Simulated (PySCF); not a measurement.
# SiCl2 (SMILES Cl[Si]Cl): B2PLYP/STO-6G

What is the energy change on altering one bond length of SiCl2 at B2PLYP/STO-6G? 

The calculation is run with PySCF 2.14.0.

12 further runs of the same task are left out: 4 that didn't finish, 8 set aside as unsound or not needed.

**What is known from experiment.**

Dichlorosilylene is a bent triatomic molecule with a singlet ground state, ¹A₁. The properties below are for the gas and are quoted from reference works.

Spectroscopy gives a ground-state Si–Cl bond length r₀ of 2.068 Å and a Cl–Si–Cl angle of 101.5° [4]. The r₀ length includes zero-point motion and should exceed the equilibrium length of a static calculation by a few thousandths of an ångström. The symmetric stretch ν₁ lies at 521.6 cm⁻¹ and the bend ν₂ at 200.6 cm⁻¹ [4].

The origin T₀₀ of the transition from the ground state to the excited ¹B₁ state is at 30013.5 cm⁻¹ [4], about 3.7 eV. In the excited state the bond shortens to 2.032 Å and the angle opens to 123.4° [4]. Because the angle changes by 21.9°, a vertical excitation energy calculated at the ground-state geometry lies above T₀₀; the closer counterpart is the energy difference between the two relaxed states, corrected for their zero-point energies. Laser-induced fluorescence detects the molecule in silicon chloride or chlorine plasmas with excitation at 320 nm [5]. That photon energy is about 0.15 eV above the origin, so the wavelength does not mark the origin itself.

For the standard enthalpy of formation of the gas, one compilation lists −171 ± 3 kJ/mol from mass spectrometry, −167 kJ/mol from tensimetric work and −163 ± 2 kJ/mol from flow, static and equilibrium measurements [1]. Other compiled values are −169 ± 3 kJ/mol at 298 K [3] and −165.64 kJ/mol [2]. These values span 8 kJ/mol, and the stated error ranges of the two extremes do not overlap. They can expose a gross error in a calculated enthalpy but are not a fine test.

Sources

[1] a printed reference work, on structures and heats of formation of silylenes
[2] a printed reference work, on thermochemical and exergy tables of inorganic chemicals
[3] a printed reference work, on enthalpies of formation of free radicals
[4] a printed reference work, on spectroscopy of triatomic heavy carbene analogs
[5] a printed reference work, on laser-induced fluorescence detection of plasma species

This is context; the session makes no direct comparison.

### 1 The system as given

SiCl2: 3 atoms, total charge 0, spin state singlet. As SMILES, `Cl[Si]Cl`. The coordinates come from a PBE0-D4/def2-TZVP relaxation.

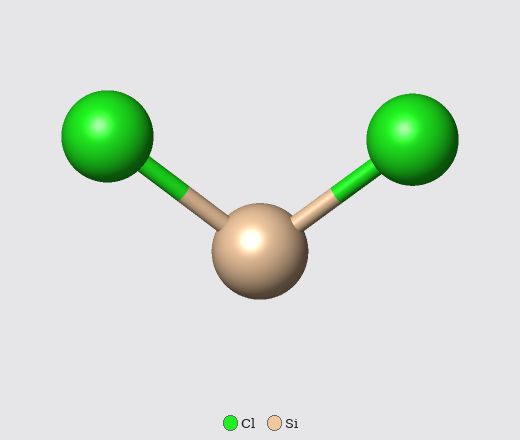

The structure, seen from a chosen angle (chlorine green, silicon light orange).

### 2 A single-point energy at B2PLYP/STO-6G

Contents of start.xyz:

```xyz
3
Cl2Si
Cl     0.293800     1.603800     0.338000
Si    -0.770100    -0.010400    -0.422000
Cl     0.476300    -1.593400     0.084000
```

Contents of calc.py:

```python
from pyscf import gto, dft, mp

mol = gto.M(
    atom='start.xyz',
    spin=0,
    max_memory=1860,
    charge=0,
    basis='sto-6g',
    verbose=3,
)

mf = dft.RKS(mol, xc='0.53*HF + 0.47*B88, 0.73*LYP')
mf.conv_tol = 1e-10
mf.grids.level = 5
mf.kernel()
if not mf.converged:
    mf = mf.newton().run(mf.mo_coeff, mf.mo_occ)

pt = mp.MP2(mf, frozen=15).run()
e_final = mf.e_tot + 0.27 * pt.e_corr
print('PT2 part  %.8f' % (0.27 * pt.e_corr))
print('E(%s) = %.9f' % ('B2PLYP', e_final))
```

Launch:

```console
$ OMP_NUM_THREADS=1 python calc.py
```

What it wrote:

```text
converged SCF energy = -1205.23914723114
E(RMP2) = -1205.29708671712  E_corr = -0.0579394859742938
E(SCS-RMP2) = -1205.3001173448  E_corr = -0.0609701136592886
PT2 part  -0.01564366
E(B2PLYP) = -1205.254790892
```

Wall time 3.3 s (1 thread of Arm Neoverse V2, shared host); peak memory 0.22 GiB.

### 3 The distorted shape at the same level

Contents of calc.py:

```python
from pyscf import gto, dft, mp

system = gto.M(
    atom=[
    ('Cl', (-0.703348, 2.870235, -0.066811)),
    ('Si', (-1.767248, 1.256035, -0.826811)),
    ('Cl', (0.476300, -1.593400, 0.084000)),
],
    basis='sto-6g',
    verbose=4,
    charge=0,
    max_memory=1860,
)

myscf = dft.RKS(system, xc='0.53*HF + 0.47*B88, 0.73*LYP')
myscf.conv_tol = 1e-10
myscf.grids.level = 5
myscf.kernel()
if not myscf.converged:
    myscf = myscf.newton().run(myscf.mo_coeff, myscf.mo_occ)

pt = mp.MP2(myscf, frozen=15).run()
etot = myscf.e_tot + 0.27 * pt.e_corr
print('PT2 part  %.8f' % (0.27 * pt.e_corr))
print(f'total energy: {etot:.8f} hartree')
```

Launch:

```console
$ OMP_NUM_THREADS=1 python calc.py
```

What it wrote:

```text
PySCF version 2.14.0

[INPUT] num. atoms = 3
[INPUT] num. electrons = 48
[INPUT] charge = 0
[INPUT] spin (= nelec alpha-beta = 2S) = 0
[INPUT] symmetry False subgroup None
[INPUT] Mole.unit = angstrom
[INPUT] Symbol           X                Y                Z      unit          X                Y                Z       unit  Magmom
[INPUT]  1 Cl    -0.703348000000   2.870235000000  -0.066811000000 AA   -1.329135090261   5.423958063141  -0.126254492108 Bohr   0.0
[INPUT]  2 Si    -1.767248000000   1.256035000000  -0.826811000000 AA   -3.339614714185   2.373562152868  -1.562446346778 Bohr   0.0
[INPUT]  3 Cl     0.476300000000  -1.593400000000   0.084000000000 AA    0.900076553130  -3.011089606882   0.158736994463 Bohr   0.0

nuclear repulsion = 127.417260284355
number of shells = 15
number of NR pGTOs = 162
number of NR cGTOs = 27
basis = sto-6g
ecp = {}

[... 81 lines left out ...]
converged SCF energy = -1205.06338097715
[... 1 line left out ...]
******** <class 'pyscf.mp.mp2.RMP2'> ********
nocc = 9, nmo = 12
frozen orbitals 15
E(RMP2) = -1205.19209274538  E_corr = -0.128711768224383
E(SCS-RMP2) = -1205.20844121172  E_corr = -0.14506023456637
E_corr(same-spin) = -0.0108391007341031
E_corr(oppo-spin) = -0.11787266749028
PT2 part  -0.03475218
total energy: -1205.09813315 hartree
```

It took 6 s on 1 thread of Arm Neoverse V2, shared host; peak memory 0.22 GiB.

### 4 Outcome

At B2PLYP/STO-6G, 15 core orbitals frozen:

| quantity | value |
| --- | --- |
| first shape: total energy | -1205.25479 Eh |
| first shape: dipole moment (SCF part) | 2.87 D |
| first shape: HOMO energy (SCF part's orbitals) | -6.71 eV |
| first shape: LUMO energy (SCF part's orbitals) | 1.18 eV |
| first shape: HOMO–LUMO gap (SCF part's orbitals) | 7.89 eV |
| distorted shape: total energy | -1205.09813 Eh |
| distorted shape: dipole moment (SCF part) | 9.28 D |
| distorted shape: HOMO energy (SCF part's orbitals) | -3.99 eV |
| distorted shape: LUMO energy (SCF part's orbitals) | -0.88 eV |
| distorted shape: HOMO–LUMO gap (SCF part's orbitals) | 3.11 eV |
| energy change with the Si2–Cl3 bond stretched from 2.077 to 3.739 Å | 4.263 eV |

In words: One bond (distorted shape) is far stretched, which a spin-restricted single reference describes badly; perturbation theory on it can break down and give far too much correlation. With the Si2–Cl3 bond stretched from 2.077 to 3.739 Å the energy rises by 4.26 eV (98 kcal/mol). The first shape isn't relaxed at this level, so the change isn't measured from a minimum. A restricted reference can't describe the breaking bond well at this length. The minimal basis adds a large error of its own. Mulliken charges (first shape) run from -0.36 on Cl1 to +0.73 on Si2; they depend strongly on the basis.
